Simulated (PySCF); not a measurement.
# One shape, several levels: NaCl (SMILES [Na][Cl])

Wanted: a comparison of 6 runs (M06-2X/STO-6G, PBE0/STO-6G, SVWN5/STO-6G, wB97X-V/STO-6G, QCISD(T)/STO-6G, FCI/STO-6G) of NaCl. Input form: a Python script.

Program for the calculation: PySCF 2.14.0.

6 further runs of the same task are left out: 6 set aside as unsound or not needed.

**Experimental background.**

The values below come from reference works and describe the free NaCl monomer, not the rock-salt crystal. As compiled figures, they suit a general check of a calculation better than a fine test. The equilibrium bond length is given as 2.36 Å [7] and, for Na³⁵Cl, as 236.1 pm [5], which agree within rounding. The rotational constant is 0.218 cm⁻¹ [9], as expected for the ³⁵Cl species at that distance. For the stretching vibration, the reference works give 366 cm⁻¹ [11] and, for Na³⁵Cl, 364.6 cm⁻¹ [5] and 380 cm⁻¹ [10]. The last is an old, rough figure and lies well above the usual harmonic wavenumber of about 365 cm⁻¹. The 364.6 cm⁻¹ value is labelled a fundamental [5], but it matches the harmonic constant; anharmonicity puts the true fundamental some 3 to 4 cm⁻¹ lower. It is therefore best compared with a calculated harmonic wavenumber.

The dipole moment is listed as 8.97 D [7], 9.00 D [8] and, for Na³⁵Cl, 30.05 × 10⁻³⁰ C m [5]; the last is equivalent to about 9.0 D. Bond energies depend on the dissociation limit chosen. Measured from the potential minimum, separation into Na⁺ and Cl⁻ takes 5.750 eV [4], whereas separation of Na³⁵Cl into neutral atoms takes 406 kJ/mol [5], or about 4.2 eV. The gap of about 1.5 eV is the ionisation energy of sodium less the electron affinity of chlorine, so the two figures are consistent. An experimental bond energy of 98 kcal/mol [6], about 410 kJ/mol, also fits the neutral limit. The first ionisation energy of the monomer is 8.92 ± 0.06 eV [1]. Its electron affinity is given as 0.727 ± 0.01 eV [2] and as 0.66 eV [3]; the lower figure is an older one, and the higher is to be preferred.

Sources

[1] a printed reference work, on gas-phase ionization energies and ion thermochemistry of chlorine compounds
[2] a printed reference work, on electron affinities of molecules and radicals
[3] a printed reference work, on molecular dipole moments, polarizabilities and electron affinities
[4] a printed reference work, on ionic bond model for alkali halide molecules
[5] a printed reference work, on ionic bonding in gas-phase alkali halide molecules
[6] a printed reference work, on polar covalence and bond energies of gaseous halides
[7] a printed reference work, on thermodynamic properties and molecular dipole moments tables
[8] a printed reference work, on bond lengths and dipole moments of small molecules
[9] a printed reference work, on rotational energy levels and spectroscopy of linear molecules
[10] a printed reference work, on molecular spectroscopy data for small molecules
[11] a printed reference work, on vibrational frequencies versus valence and coordination number

The runs below aren't set against these values.

## Step 1: The structure to begin with

NaCl: 2 atoms, total charge 0, spin state singlet. As SMILES, `[Na][Cl]`. The Na1–Cl2 distance was set to 3.537 Å, away from the relaxed value.

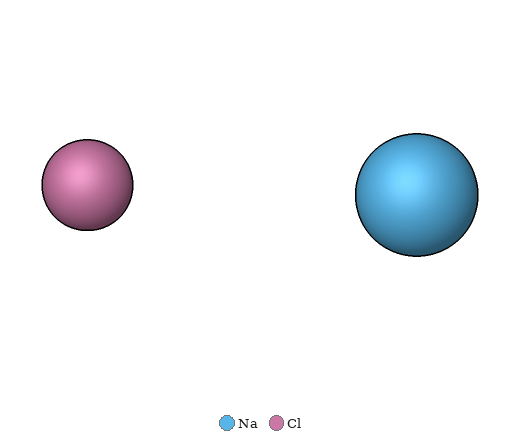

Viewed from a chosen angle; sodium blue, chlorine pink.

## Step 2: A single-point energy at M06-2X/STO-6G (run 1)

Input file input.py:

```python
from pyscf import gto, dft

molecule = gto.Mole()
molecule.atom = '''
Na    -3.768001     1.206112    -1.957747
Cl     1.925820    -0.688238     0.984547
'''
molecule.unit = 'bohr'
molecule.charge = 0
molecule.max_memory = 1860
molecule.basis = 'sto-6g'
molecule.verbose = 3
molecule.build()

myscf = dft.RKS(molecule)
myscf.xc = 'm06-2x'
myscf.grids.level = 5
myscf.conv_tol = 1e-10
myscf.kernel()
if not myscf.converged:
    myscf = myscf.newton().run(myscf.mo_coeff, myscf.mo_occ)

energy = myscf.e_tot
print(f'total energy: {energy:.8f} hartree')
```

On the command line:

```bash
$ OMP_NUM_THREADS=1 python input.py
```

The program printed:

```text
converged SCF energy = -620.176705621388
total energy: -620.17670562 hartree
```

It took 1.7 s on 1 thread of Arm Neoverse V2, shared host; peak memory 0.17 GiB.

## Step 3: A single-point energy at PBE0/STO-6G (run 2)

Input file run.py:

```python
from pyscf import gto, dft

molecule = gto.Mole()
molecule.atom = [
    ('Na', (-1.993940, 0.638247, -1.035995)),
    ('Cl', (1.019100, -0.364200, 0.521000)),
]
molecule.max_memory = 1860
molecule.basis = 'sto-6g'
molecule.verbose = 3
molecule.spin = 0
molecule.build()

mf = dft.RKS(molecule)
mf.xc = 'pbe0'
mf.conv_tol = 1e-10
mf.grids.level = 5
mf.kernel()
if not mf.converged:
    mf = mf.newton().run(mf.mo_coeff, mf.mo_occ)

e_final = mf.e_tot
print('Final energy', e_final)
```

On the command line:

```bash
$ OMP_NUM_THREADS=1 python run.py
```

The program printed:

```text
converged SCF energy = -619.993410869475
Final energy -619.9934108694747
```

It took 1.4 s on 1 thread of Arm Neoverse V2, shared host; peak memory 0.17 GiB.

Runs 3 to 5 aren't shown in full; the table further down has their settings and results.

## Step 4: The energy at FCI/STO-6G (run 6)

Input file mol.xyz:

```xyz
2
ClNa
Na    -1.993940     0.638247    -1.035995
Cl     1.019100    -0.364200     0.521000
```

Input file calc.py:

```python
from pyscf import gto, mcscf
from pyscf import fci

mol = gto.Mole()
mol.atom = 'mol.xyz'
mol.basis = 'sto-6g'
mol.verbose = 4
mol.max_memory = 1860
mol.build()

mf = mol.RHF()
mf.conv_tol = 1e-10
mf.kernel()
if not mf.converged:
    mf = mf.newton().run(mf.mo_coeff, mf.mo_occ)

cas = mcscf.CASCI(mf, mf.mo_coeff.shape[-1] - 6, (mol.nelec[0] - 6, mol.nelec[1] - 6))  # full CI above the frozen core
cas.fcisolver = fci.direct_spin0.FCI(mol)  # even spin states alone
cas.kernel()
print('<S^2> = %.4f' % cas.fcisolver.spin_square(cas.ci, cas.ncas, cas.nelecas)[0])
etot = cas.e_tot
print('E = %.10f Eh' % etot)
```

On the command line:

```bash
$ OMP_NUM_THREADS=1 python calc.py
```

The program printed:

```text
PySCF version 2.14.0

[INPUT] num. atoms = 2
[INPUT] num. electrons = 28
[INPUT] charge = 0
[INPUT] spin (= nelec alpha-beta = 2S) = 0
[INPUT] symmetry False subgroup None
[INPUT] Mole.unit = angstrom
[INPUT] Symbol           X                Y                Z      unit          X                Y                Z       unit  Magmom
[INPUT]  1 Na    -1.993940000000   0.638247000000  -1.035995000000 AA   -3.768000508815   1.206112029825  -1.957746816419 Bohr   0.0
[INPUT]  2 Cl     1.019100000000  -0.364200000000   0.521000000000 AA    1.925819893544  -0.688238254567   0.984547310898 Bohr   0.0

nuclear repulsion = 27.980581071207
number of shells = 10
number of NR pGTOs = 108
number of NR cGTOs = 18
basis = sto-6g
ecp = {}

******** <class 'pyscf.scf.hf.RHF'> ********
method = RHF
initial guess = minao
damping factor = 0
level_shift factor = 0
DIIS = <class 'pyscf.scf.diis.CDIIS'>
diis_start_cycle = 1
diis_space = 8
diis_damp = 0
SCF conv_tol = 1e-10
SCF conv_tol_grad = None
SCF max_cycles = 50
direct_scf = True
direct_scf_tol = 1e-13
Set gradient conv threshold to 1e-05
Initial guess from minao.
init E= -618.456223016104
  HOMO = -0.522341448162204  LUMO = 0.201330229255347  gap/eV = 19.69211
cycle= 1 E= -619.201057850522  delta_E= -0.745  |g|= 0.105  |ddm|= 1.08
  HOMO = -0.0902521659074293  LUMO = 0.275110717487655  gap/eV = 9.94203
cycle= 2 E= -619.204153520963  delta_E= -0.0031  |g|= 0.024  |ddm|= 0.147
  HOMO = -0.0929411391417764  LUMO = 0.283653467524942  gap/eV = 10.24766
cycle= 3 E= -619.204363492309  delta_E= -0.00021  |g|= 0.00508  |ddm|= 0.0369
  HOMO = -0.0951014045915858  LUMO = 0.28457890463831  gap/eV = 10.33163
cycle= 4 E= -619.204400002561  delta_E= -3.65e-05  |g|= 0.000588  |ddm|= 0.0276
  HOMO = -0.0954984101810036  LUMO = 0.284675730678208  gap/eV = 10.34507
cycle= 5 E= -619.204400590744  delta_E= -5.88e-07  |g|= 5.41e-05  |ddm|= 0.00383
  HOMO = -0.0954931654897847  LUMO = 0.284674312211231  gap/eV = 10.34488
cycle= 6 E= -619.204400595983  delta_E= -5.24e-09  |g|= 5.61e-06  |ddm|= 0.00038
  HOMO = -0.0954961516389554  LUMO = 0.284675477256243  gap/eV = 10.34500
cycle= 7 E= -619.204400596001  delta_E= -1.82e-11  |g|= 3.37e-07  |ddm|= 1.81e-05
  HOMO = -0.09549594320321  LUMO = 0.28467542431749  gap/eV = 10.34499
Extra cycle  E= -619.204400596001  delta_E= 1.14e-13  |g|= 8.59e-08  |ddm|= 6.51e-07
converged SCF energy = -619.204400596001

******** <class 'pyscf.mcscf.casci.CASCI'> ********
CAS (8e+8e, 12o), ncore = 6, nvir = 0
natorb = False
canonicalization = True
sorting_mo_energy = False
******** <class 'pyscf.fci.direct_spin0.FCISolver'> ********
max. cycles = 100
conv_tol = 1e-10
davidson only = False
linear dependence = 1e-14
level shift = 0.001
max iter space = 12
nroots = 1
pspace_size = 400
spin = None
Density matrix diagonal elements [1.99760687 1.99419574 1.99419574 1.99427673 1.99999512 1.99981988
 1.99999866 1.99999866 0.0027845  0.00573685 0.00573685 0.00565441]
CASCI converged
CASCI E = -619.245275695083  E(CI) = -71.0686077292910  S^2 = 0.0000000
<S^2> = 0.0000
E = -619.2452756951 Eh
```

Run time: 2.5 s. Hardware: 1 thread of Arm Neoverse V2, shared host; peak memory 0.16 GiB.

## Step 5: The series

```
run            level  nlc grid  integration grid  energy (Eh)  dipole moment (D) of the reference  HOMO energy (eV)  LUMO energy (eV)  wall time
  1    M06-2X/STO-6G         –                 5  -620.176706                               16.27             -0.41              4.78      1.7 s
  2      PBE0/STO-6G         –                 5  -619.993411                               15.60              0.66              3.52      1.4 s
  3     SVWN5/STO-6G         –                 5  -617.794957                               14.22                 –                 –      1.2 s
  4   wB97X-V/STO-6G         1                 5  -620.151374                               16.29             -1.49              5.83        6 s
  5  QCISD(T)/STO-6G         –                 –  -619.245570                               16.70             -2.60              7.75     0.62 s
  6       FCI/STO-6G         –                 –  -619.245276                               16.70             -2.60              7.75      2.5 s
```

## Step 6: What came out

| quantity | value |
| --- | --- |
| run 6: total energy | -619.24528 Eh |
| run 6: dipole moment (Hartree–Fock density) | 16.70 D |
| run 6: HOMO energy (Hartree–Fock orbitals) | -2.60 eV |
| run 6: LUMO energy (Hartree–Fock orbitals) | 7.75 eV |
| run 6: HOMO–LUMO gap (Hartree–Fock orbitals) | 10.34 eV |
| run 6: correlation energy (6 core orbitals frozen) | -40.9 mEh |

In words: Against full CI in this basis: QCISD(T) -0.3 mEh. Over runs 1, 2, 3, 4 the dipole moment (its size) runs from 14.22 D (SVWN5/STO-6G) to 16.29 D (wB97X-V/STO-6G). Over runs 1, 2, 4 the HOMO–LUMO gap runs from 2.86 eV (PBE0/STO-6G) to 7.32 eV (wB97X-V/STO-6G). Totals of different functionals can't be ranked against each other. In runs 1, 2, 3, 4, 5, 6 the basis is minimal, so the values are rough. All runs together took 13 s, the longest 6 s.
